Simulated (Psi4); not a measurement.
# SVWN5/6-311+G(d,p) run of AlCl3 (aluminium trichloride (monomer))

Aim: the vertical singlet–triplet gap of AlCl3 (aluminium trichloride (monomer)) at SVWN5/6-311+G**, from 2 runs. Input form: a Python script.

The calculation is run with Psi4 1.11.

3 further runs of the same task are left out: 3 set aside as unsound or not needed.

**What is known from experiment.**

The AlCl₃ monomer is a planar molecule of D₃h symmetry, in which three equivalent polar Al–Cl bonds surround an aluminium atom that is short of an electron pair and therefore readily forms the chlorine-bridged dimer Al₂Cl₆.

For the length of these bonds, one reference work gives 2.063 Å from gas electron diffraction [5] and another gives 206.8 pm (2.068 Å) [4], a difference of 0.005 Å. The electron-diffraction distance is averaged over thermal vibration and so exceeds the equilibrium distance of a static calculation, by roughly 0.01 Å.

The valence orbitals appear in the gas-phase photoelectron spectrum, for which a reference work lists six bands. The first four, at 12.01, 12.47, 12.73 and 13.33 eV, are assigned to chlorine π orbitals, and the last two, at 14.04 and 15.97 eV, to σ-bonding orbitals [3]. This count matches the symmetry: in D₃h the six chlorine π orbitals form four levels, two of them doubly degenerate, and the three σ-bonding orbitals form two levels, one of them doubly degenerate. The π bands span 1.32 eV, and the two σ bands lie 1.93 eV apart.

The enthalpy of formation of the gaseous monomer from the elements is given in compilations as −584.50 kJ/mol [1] and −583.2 kJ/mol [2], which differ by 1.3 kJ/mol. Both refer to one mole of AlCl₃ units as separate molecules, so the energy released on dimerisation is not included.

Sources

[1] a printed reference work, on thermochemical data of aluminium and boron compounds
[2] a printed reference work, on standard thermodynamic data of inorganic compounds
[3] a printed reference work, on photoelectron spectra of gaseous metal halides and oxides
[4] a printed reference work, on bond lengths and angles of period 3 molecules
[5] a printed reference work, on gas-phase structures of small inorganic molecules

The runs below aren't set against these values.

### 1 The structure to begin with

The species is AlCl3 (4 atoms), meant as a singlet with charge 0. As SMILES, `Cl[Al](Cl)Cl`. The shape is that of a PBE0-D4/def2-TZVP optimisation.

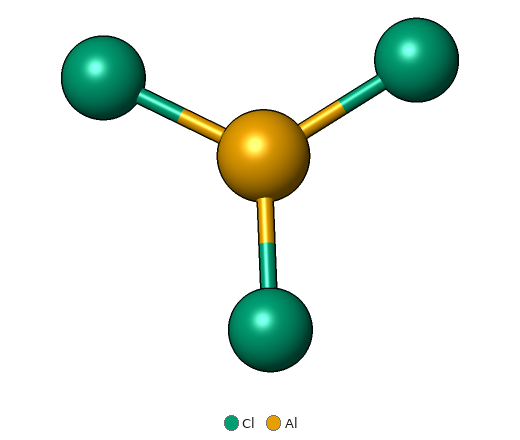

Viewed from a chosen angle; chlorine teal, aluminium amber.

### 2 The energy at SVWN5/6-311+G(d,p)

alcl3.xyz reads:

```xyz
4
AlCl3
Cl    -1.135050    -0.108440     1.726210
Al     0.000010     0.000000    -0.000020
Cl     1.741960    -1.104030    -0.163630
Cl    -0.606920     1.212480    -1.562570
```

alcl3.py reads:

```python
import psi4

psi4.set_memory(2200000000)
psi4.set_num_threads(1)
psi4.core.set_output_file('alcl3.out', False)

with open('alcl3.xyz') as f:
    atoms = ''.join(f.readlines()[2:])
molecule = psi4.geometry('0 1\n' + atoms + 'symmetry c1\nno_reorient\nno_com')

psi4.set_options({
    'basis': '6-311+G**',
    'puream': True,
    'e_convergence': 1e-09,
    'd_convergence': 1e-08,
    'scf_type': 'pk',
    'dft_radial_points': 99,
    'dft_spherical_points': 590,
})

E = psi4.energy('scf', dft_functional={"name": "SVWN5", "x_functionals": {"LDA_X": {}}, "c_functionals": {"LDA_C_VWN": {}}})
print(f'scf energy: {E:.10f} Eh')
for k, v in sorted(psi4.core.scalar_variables().items()):
    print(f'{k:45s} {v:18.10f}')
```

The run is started by

```
$ python alcl3.py
```

alcl3.out, cut to the lines that bear on the results:

```text
[...]
  Running in c1 symmetry.
[...]
  Nuclear repulsion =  297.623989262121370
[...]
  Multiplicity = 1
[...]
  Nalpha       = 32
  Nbeta        = 32
[...]
    Number of basis functions: 120
[...]
   @RKS iter   1: -1617.67635281156799   -6.82151e-02   4.60502e-03 ADIIS/DIIS
[...]
   @RKS iter   9: -1617.80393839533258   -3.18323e-12   4.48614e-09 DIIS
[...]
    Orbital Energies [Eh]
    ---------------------
    Doubly Occupied:
       1A   -100.366591     2A   -100.366591     3A   -100.366588
       4A    -55.201527     5A     -9.167527     6A     -9.167526
       7A     -9.167515     8A     -7.025642     9A     -7.025642
      10A     -7.025641    11A     -7.020736    12A     -7.020735
      13A     -7.020732    14A     -7.019647    15A     -7.019646
      16A     -7.019644    17A     -3.989938    18A     -2.622089
      19A     -2.617446    20A     -2.617446    21A     -0.781265
      22A     -0.764687    23A     -0.764686    24A     -0.438503
      25A     -0.377518    26A     -0.377516    27A     -0.343285
      28A     -0.325941    29A     -0.325940    30A     -0.319823
      31A     -0.319822    32A     -0.301620
[...]
  @RKS Final Energy: -1617.80393839533258
   => Energetics <=
    Nuclear Repulsion Energy =            297.6239892621213698
    One-Electron Energy =               -2835.9257596229190312
    Two-Electron Energy =                1018.3233133538851689
    DFT Exchange-Correlation Energy =     -97.8254813884203571
    Empirical Dispersion Energy =           0.0000000000000000
    VV10 Nonlocal Energy =                  0.0000000000000000
    Total Energy =                      -1617.8039383953325796
[...]
 Multipole Moments:
 ------------------------------------------------------------------------------------
     Multipole            Electronic (a.u.)      Nuclear  (a.u.)        Total (a.u.)
 ------------------------------------------------------------------------------------
 L = 1.  Multiply by 2.5417464519 to convert [e a0] to [Debye]
 Dipole X            :          0.0000968           -0.0000756            0.0000212
 Dipole Y            :         -0.0003263            0.0003213           -0.0000051
 Dipole Z            :          0.0001325           -0.0001701           -0.0000376
 Magnitude           :                                                    0.0000434
[...]
```

Standard output:

```text
scf energy: -1617.8039383953 Eh
CURRENT ENERGY                                  -1617.8039383953
CURRENT REFERENCE ENERGY                        -1617.8039383953
DD SOLVATION ENERGY                                 0.0000000000
DFT FUNCTIONAL TOTAL ENERGY                     -1617.8039383953
DFT TOTAL ENERGY                                -1617.8039383953
DFT VV10 ENERGY                                     0.0000000000
DFT XC ENERGY                                     -97.8254813884
GRID ELECTRONS ALPHA                               32.0000006270
GRID ELECTRONS BETA                                32.0000006270
GRID ELECTRONS TOTAL                               64.0000012539
NUCLEAR REPULSION ENERGY                          297.6239892621
ONE-ELECTRON ENERGY                             -2835.9257596229
PCM POLARIZATION ENERGY                             0.0000000000
PE ENERGY                                           0.0000000000
SCF ITERATION ENERGY                            -1617.8039383953
SCF ITERATIONS                                      9.0000000000
SCF TOTAL ENERGY                                -1617.8039383953
TWO-ELECTRON ENERGY                              1018.3233133539
XC GRID RADIAL POINTS                              99.0000000000
XC GRID SPHERICAL POINTS                          590.0000000000
XC GRID TOTAL POINTS                           225633.0000000000
```

It took 13 s on 1 thread of Intel Xeon Platinum 8259CL at 2.50GHz (Skylake/Cascade Lake), shared host; peak memory 0.73 GiB.

### 3 The triplet

calc.py reads:

```python
import psi4

psi4.set_memory('2200 MB')
psi4.set_num_threads(1)
psi4.core.set_output_file('alcl3.out', False)

m = psi4.geometry("""
0 3
Cl
Al 1 2.068814
Cl 2 2.068826 1 119.99873
Cl 2 2.068824 1 119.99836 3 -179.99955
units angstrom
symmetry c1
""")

options = {'basis': '6-311+G**', 'reference': 'uks', 'puream': True, 'e_convergence': 1e-09, 'd_convergence': 1e-08, 'scf_type': 'pk', 'dft_radial_points': 99, 'dft_spherical_points': 590, 'maxiter': 100}
psi4.set_options(options)

e = psi4.energy("scf", dft_functional={"name": "SVWN5", "x_functionals": {"LDA_X": {}}, "c_functionals": {"LDA_C_VWN": {}}}, molecule=m)
print(f'total energy {e:.8f} hartree = {e * 27.211386:.5f} eV')
```

The run is started by

```
$ python calc.py
```

alcl3.out, cut to the lines that bear on the results:

```text
[...]
  Running in c1 symmetry.
[...]
  Nuclear repulsion =  297.623987819556987
[...]
  Multiplicity = 3
[...]
  Nalpha       = 33
  Nbeta        = 31
[...]
    Number of basis functions: 120
[...]
   @UKS iter   1: -1617.47046741127087    1.37642e-01   4.43903e-03 DIIS/ADIIS
[...]
   @UKS iter  14: -1617.59806006049234   -1.59162e-12   1.04572e-09 DIIS
[...]
   @S^2 Observed:                2.001373156E+00
[...]
    Orbital Energies [Eh]
    ---------------------
    Alpha Occupied:
       1A   -100.394896     2A   -100.394895     3A   -100.394894
       4A    -55.167705     5A     -9.196338     6A     -9.196337
       7A     -9.196326     8A     -7.054922     9A     -7.054921
      10A     -7.054920    11A     -7.051270    12A     -7.051267
      13A     -7.051267    14A     -7.047464    15A     -7.047464
      16A     -7.047463    17A     -3.958300    18A     -2.587717
      19A     -2.587559    20A     -2.587558    21A     -0.807546
      22A     -0.793071    23A     -0.793070    24A     -0.452946
      25A     -0.397804    26A     -0.397803    27A     -0.361555
      28A     -0.361553    29A     -0.360074    30A     -0.343130
      31A     -0.339702    32A     -0.339701    33A     -0.110014
[...]
  @UKS Final Energy: -1617.59806006049234
   => Energetics <=
    Nuclear Repulsion Energy =            297.6239878195569872
    One-Electron Energy =               -2834.8461919971537100
    Two-Electron Energy =                1017.3827524290602469
    DFT Exchange-Correlation Energy =     -97.7586083119558538
    Empirical Dispersion Energy =           0.0000000000000000
    VV10 Nonlocal Energy =                  0.0000000000000000
    Total Energy =                      -1617.5980600604923438
[...]
 Multipole Moments:
 ------------------------------------------------------------------------------------
     Multipole            Electronic (a.u.)      Nuclear  (a.u.)        Total (a.u.)
 ------------------------------------------------------------------------------------
 L = 1.  Multiply by 2.5417464519 to convert [e a0] to [Debye]
 Dipole X            :         -0.0000187           -0.0000008           -0.0000195
 Dipole Y            :          0.0000034            0.0000003            0.0000037
 Dipole Z            :         -0.0000233           -0.0000047           -0.0000280
 Magnitude           :                                                    0.0000343
[...]
```

On the terminal:

```text
total energy -1617.59806006 hartree = -44017.08521 eV
```

It took 23 s on 1 thread of Intel Xeon Platinum 8259CL at 2.50GHz (Skylake/Cascade Lake), shared host; peak memory 0.73 GiB.

### 4 Outcome

Level: SVWN5/6-311+G**.

```
                                        quantity           value
                           singlet: total energy  -1617.80394 Eh
                          singlet: dipole moment          0.00 D
                            singlet: HOMO energy        -8.21 eV
                            singlet: LUMO energy        -2.70 eV
                          singlet: HOMO–LUMO gap         5.50 eV
                           triplet: total energy  -1617.59806 Eh
                          triplet: dipole moment          0.00 D
     triplet: HOMO energy (highest over α and β)        -2.99 eV
                                   triplet: ⟨S²⟩           2.001
vertical energy of the triplet above the singlet        5.602 eV
```

In words: At this shape the triplet lies 5.60 eV (541 kJ/mol) above the singlet.
